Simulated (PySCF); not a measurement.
# BrF: NMR shieldings

Wanted: NMR shieldings for BrF (`FBr`).

Programs: PySCF 2.14.0, with routines of our own; each step states its level. All values are computed. Atoms count from 0.

**Experimental background.**

All values here are compiled ones for gaseous BrF, better suited to checking a calculation broadly than to fine tests.

The bond length is given as 1.76 Å, mainly from molecular spectroscopy [4], and as 1.7556 Å [5]. The second is an older value, slightly below the usual equilibrium length of 1.76 Å, so its last two digits should carry little weight.

The bond dissociation energy is 59.4 kcal/mol at 298 K [9]. The same figure recurs elsewhere [10][11] and counts once; it is old, and some later compilations give more. A static calculation without spin-orbit coupling should come out roughly 4 kcal/mol higher, mostly because of the splitting in atomic bromine. Zero-point energy, about 1 kcal/mol, is nearly cancelled by the thermal correction to 298 K.

The formation enthalpy is −58.6 kJ/mol at 298.15 K [1], −12.1 ± 0.4 kcal/mol (about −51 kJ/mol) at 0 K [3], and −93.8 kJ/mol in another compilation [2]. The first two agree once the heat content of the elements, chiefly condensed bromine, is allowed for. Combined with the enthalpies of the gaseous atoms, −58.6 kJ/mol also reproduces the dissociation energy above, whereas −93.8 kJ/mol would require a bond stronger by some 35 kJ/mol and is doubtful.

The dipole moment is listed as 1.42 D [6] and 1.29 D [7]. The lower figure is an old microwave value, and later measurements support the higher.

The ⁷⁹Br quadrupole coupling is 1089.0 MHz in magnitude [8], an old value that tests the size of the computed field gradient but not its sign.

Sources

[1] a printed reference work, on standard electrode potentials and thermochemical data tables
[2] a printed reference work, on standard thermodynamic properties of inorganic substances
[3] a printed reference work, on enthalpies of formation of small gas molecules
[4] a printed reference work, on bond energies and bond lengths of simple molecules
[5] a printed reference work, on bond force constants and lengths of diatomic molecules
[6] a printed reference work, on molecular shape, bond polarity and dipole moments
[7] a printed reference work, on preparation and properties of halogen fluorides
[8] a printed reference work, on nuclear quadrupole coupling in diatomic halides
[9] a printed reference work, on bond dissociation energies of gaseous molecules
[10] a printed reference work, on lone pairs, electronegativity and diatomic bond energies
[11] a printed reference work, on thermodynamic properties of gaseous interhalogen compounds

The runs below aren't set against these values.

## 1. The system as given

2 atoms, charge 0, multiplicity 1; geometry from: GFN2-xTB.

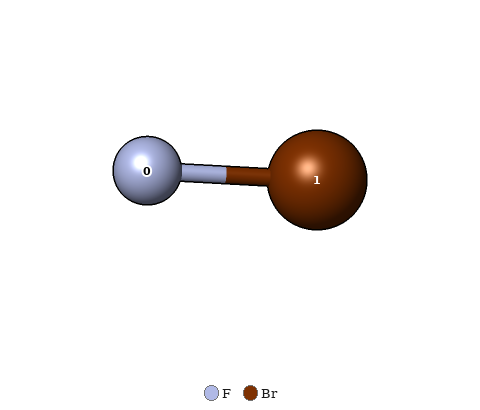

The starting geometry (fluorine light blue, bromine brown).

## 2. Geometry optimisation at PBE0-D3(BJ)/def2-SVP

Job settings and geometry (Å):

```
{"job": {"xc": "PBE0", "basis": "def2-SVP", "d3": "d3bj", "grid": 1, "maxiter": 30, "shake": 0.01, "kind": "geom"}, "charge": 0, "multiplicity": 1}
F      0.921470    -0.028680     0.001610
Br    -0.903980    -0.000140    -0.013740
```

Command:

```bash
> OMP_NUM_THREADS=1 python heavy_run.py task.json out
```

This one command runs all jobs of the session in turn.

Output:

```text
step   0  E = -2673.13886269  max force = 0.024358
step   1  E = -2673.14015664  max force = 0.000332
step   2  E = -2673.14015765  max force = 0.000058
optimisation converged
```

Run time: 1.5 s. Hardware: 1 thread of Arm Neoverse V2, shared host; peak memory 0.31 GiB.

Step by step:

| step | energy from step 0 (eV) | largest force component (eV/Å) |
| --- | --- | --- |
| 0 | 0.0000 | 1.2525 |
| 1 | -0.0352 | 0.0171 |
| 2 | -0.0352 | 0.0030 |

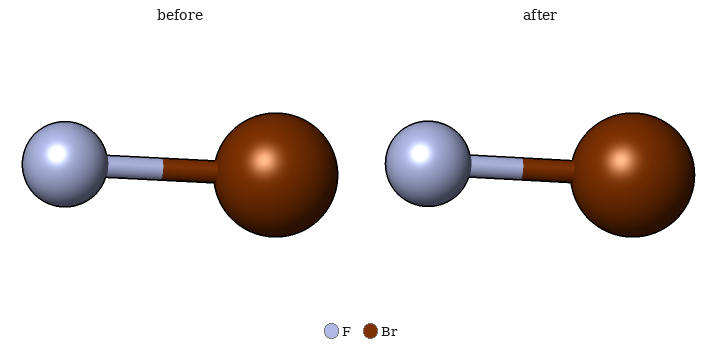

Before and after, at one scale.

The bond:

| bond | before (Å) | after (Å) | change (Å) |
| --- | --- | --- | --- |
| F0–Br1 | 1.826 | 1.772 | -0.054 |

The final coordinates are the input of the step that follows.

| at the end point | value |
| --- | --- |
| point group (found at 0.08 Å tolerance) | Cinfv |
| rotational constants (GHz, main isotopes) | 10.515, 10.515 |
| dipole moment (D) | 1.58 |

## 3. NMR shieldings: PBE0/pcSseg-1 Br:us-x2c-TZVPall-2c, spin–orbit

Job settings and geometry (Å):

```
{"job": {"kind": "hnmr", "xc": "PBE0", "basis": {"default": "pcSseg-1", "Br": "us-x2c-TZVPall-2c"}, "rel": "so"}, "charge": 0, "multiplicity": 1}
F      0.894503    -0.025353    -0.000213
Br    -0.877013    -0.003467    -0.011917
```

Level: PBE0/pcSseg-1 Br:us-x2c-TZVPall-2c GIAO NMR shielding, X2C with spin-orbit coupling, screened-nuclear two-electron part, Gaussian nuclei, gas phase.

Output:

```text
spin-free SCF
coarse grid: 12632 points
cycle   1  E = -2705.7096671157  dE =  2.741e-02  |g| = 4.682e-01  |ddm| = 1.553e+00
cycle   2  E = -2705.6246662373  dE =  8.500e-02  |g| = 8.487e-01  |ddm| = 6.383e-01
cycle   3  E = -2705.7401360631  dE = -1.155e-01  |g| = 7.984e-02  |ddm| = 4.427e-01
cycle   4  E = -2705.7411394844  dE = -1.003e-03  |g| = 2.392e-02  |ddm| = 4.951e-02
cycle   5  E = -2705.7412085642  dE = -6.908e-05  |g| = 2.878e-03  |ddm| = 1.254e-02
cycle   6  E = -2705.7412091358  dE = -5.716e-07  |g| = 4.729e-04  |ddm| = 1.156e-03
final grid: 24680 points
cycle   7  E = -2705.7410986257  dE =  5.763e-09  |g| = 6.481e-04  |ddm| = 7.076e-04
cycle   8  E = -2705.7410984912  dE =  1.344e-07  |g| = 1.143e-03  |ddm| = 8.798e-04
cycle   9  E = -2705.7410986914  dE = -2.002e-07  |g| = 9.845e-05  |ddm| = 5.587e-04
cycle  10  E = -2705.7410986935  dE = -2.105e-09  |g| = 1.342e-05  |ddm| = 7.181e-05
converged SCF energy = -2705.7410986935
two-component SCF
cycle   1  E = -2705.6757635203  dE = -2.706e+03  |FDS-SDF| = 8.964e+00
cycle   2  E = -2705.8165928777  dE = -1.408e-01  |FDS-SDF| = 9.501e-02
cycle   3  E = -2705.8168838555  dE = -2.910e-04  |FDS-SDF| = 6.624e-03
cycle   4  E = -2705.8169698829  dE = -8.603e-05  |FDS-SDF| = 3.757e-03
cycle   5  E = -2705.8170111461  dE = -4.126e-05  |FDS-SDF| = 2.038e-03
cycle   6  E = -2705.8170176322  dE = -6.486e-06  |FDS-SDF| = 4.667e-04
cycle   7  E = -2705.8170179884  dE = -3.562e-07  |FDS-SDF| = 1.528e-04
cycle   8  E = -2705.8170180128  dE = -2.439e-08  |FDS-SDF| = 1.279e-04
cycle   9  E = -2705.8170180165  dE = -3.666e-09  |FDS-SDF| = 2.541e-05
converged, E = -2705.8170180165

Field gradients (au) and densities at the nuclei (bohr^-3)
atom        Vxx        Vyy        Vzz        centre      nuclear mean
  0 F     -2.0368    -2.0369     4.0737        407.519        407.518
  1 Br    -7.6138    -7.6138    15.2275      39260.160      39231.689
without picture change
  1 Br                          15.7251                     60008.592

Core orbital energies (eV)
atom   shell        mean    spread
  1 Br 1s       -13367.802   0.000
  1 Br 2s        -1756.879   0.000
  1 Br 3s         -249.030   0.000
  1 Br 4s          -23.680   0.000
  1 Br 2p1/2     -1580.450   0.000
  1 Br 2p3/2     -1533.198   0.127
  1 Br 3p1/2      -187.314   0.000
  1 Br 3p3/2      -180.367   0.388
  1 Br 3d3/2       -73.371   0.425
  1 Br 3d5/2       -72.267   0.594

Shielding tensors (ppm)
atom      isotropic    diamagn.    paramagn.     s11        s22        s33       span
  0 F       764.71      468.06      296.65     555.90     869.11     869.12     313.22
  1 Br     -595.99     2982.44    -3578.43   -2394.04   -2394.04    3000.11    5394.15
```

Wall time 9.1 s (1 thread of Arm Neoverse V2, shared host); peak memory 0.53 GiB.

From this job:

| quantity | value |
| --- | --- |
| energy from spin-orbit coupling | -0.0759 Eh |

## 4. NMR shieldings: PBE0/pcSseg-1 Br:us-x2c-TZVPall-2c, spin-free

Job settings and geometry (Å):

```
{"job": {"kind": "hnmr", "xc": "PBE0", "basis": {"default": "pcSseg-1", "Br": "us-x2c-TZVPall-2c"}, "rel": "sf"}, "charge": 0, "multiplicity": 1}
F      0.894503    -0.025353    -0.000213
Br    -0.877013    -0.003467    -0.011917
```

Level: PBE0/pcSseg-1 Br:us-x2c-TZVPall-2c GIAO NMR shielding, spin-free X2C, Gaussian nuclei, gas phase.

Output:

```text
spin-free SCF
coarse grid: 12632 points
cycle   1  E = -2705.7096671157  dE =  2.741e-02  |g| = 4.682e-01  |ddm| = 1.553e+00
cycle   2  E = -2705.6246662373  dE =  8.500e-02  |g| = 8.487e-01  |ddm| = 6.383e-01
cycle   3  E = -2705.7401360631  dE = -1.155e-01  |g| = 7.984e-02  |ddm| = 4.427e-01
cycle   4  E = -2705.7411394844  dE = -1.003e-03  |g| = 2.392e-02  |ddm| = 4.951e-02
cycle   5  E = -2705.7412085642  dE = -6.908e-05  |g| = 2.878e-03  |ddm| = 1.254e-02
cycle   6  E = -2705.7412091358  dE = -5.716e-07  |g| = 4.729e-04  |ddm| = 1.156e-03
final grid: 24680 points
cycle   7  E = -2705.7410986257  dE =  5.763e-09  |g| = 6.481e-04  |ddm| = 7.076e-04
cycle   8  E = -2705.7410984912  dE =  1.344e-07  |g| = 1.143e-03  |ddm| = 8.798e-04
cycle   9  E = -2705.7410986914  dE = -2.002e-07  |g| = 9.845e-05  |ddm| = 5.587e-04
cycle  10  E = -2705.7410986935  dE = -2.105e-09  |g| = 1.342e-05  |ddm| = 7.181e-05
converged SCF energy = -2705.7410986935
check of the scalar solution
cycle   1  E = -2705.7410986935  dE = -2.706e+03  |FDS-SDF| = 1.342e-05
cycle   2  E = -2705.7410986935  dE =  2.046e-11  |FDS-SDF| = 1.708e-05
converged, E = -2705.7410986935

Field gradients (au) and densities at the nuclei (bohr^-3)
atom        Vxx        Vyy        Vzz        centre      nuclear mean
  0 F     -2.0479    -2.0480     4.0959        407.520        407.519
  1 Br    -7.6694    -7.6694    15.3389      39257.487      39229.015
without picture change
  1 Br                          15.8528                     60009.128

Core orbital energies (eV)
atom   shell        mean    spread
  1 Br 1s       -13368.009   0.000
  1 Br 2s        -1756.922   0.000
  1 Br 3s         -249.043   0.000
  1 Br 4s          -23.682   0.000
  1 Br 2p        -1548.704   0.194
  1 Br 3p         -182.651   0.609
  1 Br 3d          -72.717   0.676

Shielding tensors (ppm)
atom      isotropic    diamagn.    paramagn.     s11        s22        s33       span
  0 F       815.26      468.21      347.05     494.54     975.61     975.62     481.07
  1 Br    -1316.26     3131.53    -4447.79   -3562.70   -3562.70    3176.62    6739.32
```

Run time: 2.5 s. Hardware: 1 thread of Arm Neoverse V2, shared host; peak memory 0.51 GiB.

## 5. Shieldings side by side

| run | Br1 | F0 | time |
| --- | --- | --- | --- |
| step 3, PBE0/pcSseg-1 Br:us-x2c-TZVPall-2c, spin–orbit | -596.0 | 764.7 | 9.1 s |
| step 4, PBE0/pcSseg-1 Br:us-x2c-TZVPall-2c, spin-free | -1316.3 | 815.3 | 2.5 s |

## 6. Summary of results

| quantity | value |
| --- | --- |
| point group | Cinfv |
| rotational constants (main isotopes) | 10.51, 10.51 GHz |
| energy from spin-orbit coupling (step 3, PBE0/pcSseg-1 Br:us-x2c-TZVPall-2c, spin–orbit) | -0.0759 Eh |
| shieldings (step 3, PBE0/pcSseg-1 Br:us-x2c-TZVPall-2c, spin–orbit) | F0 764.7, Br1 -596.0 ppm |
| shieldings (step 4, PBE0/pcSseg-1 Br:us-x2c-TZVPall-2c, spin-free) | F0 815.3, Br1 -1316.3 ppm |

Over 2 steps the energy fell by 0.035 eV; of the close pairs, F0–Br1 changed most, 1.826 to 1.772 Å. In step 3, Br1 has the widest tensor, 5394 ppm. Br1 moves most between the runs, by 720 ppm; the labels say what changes from run to run.
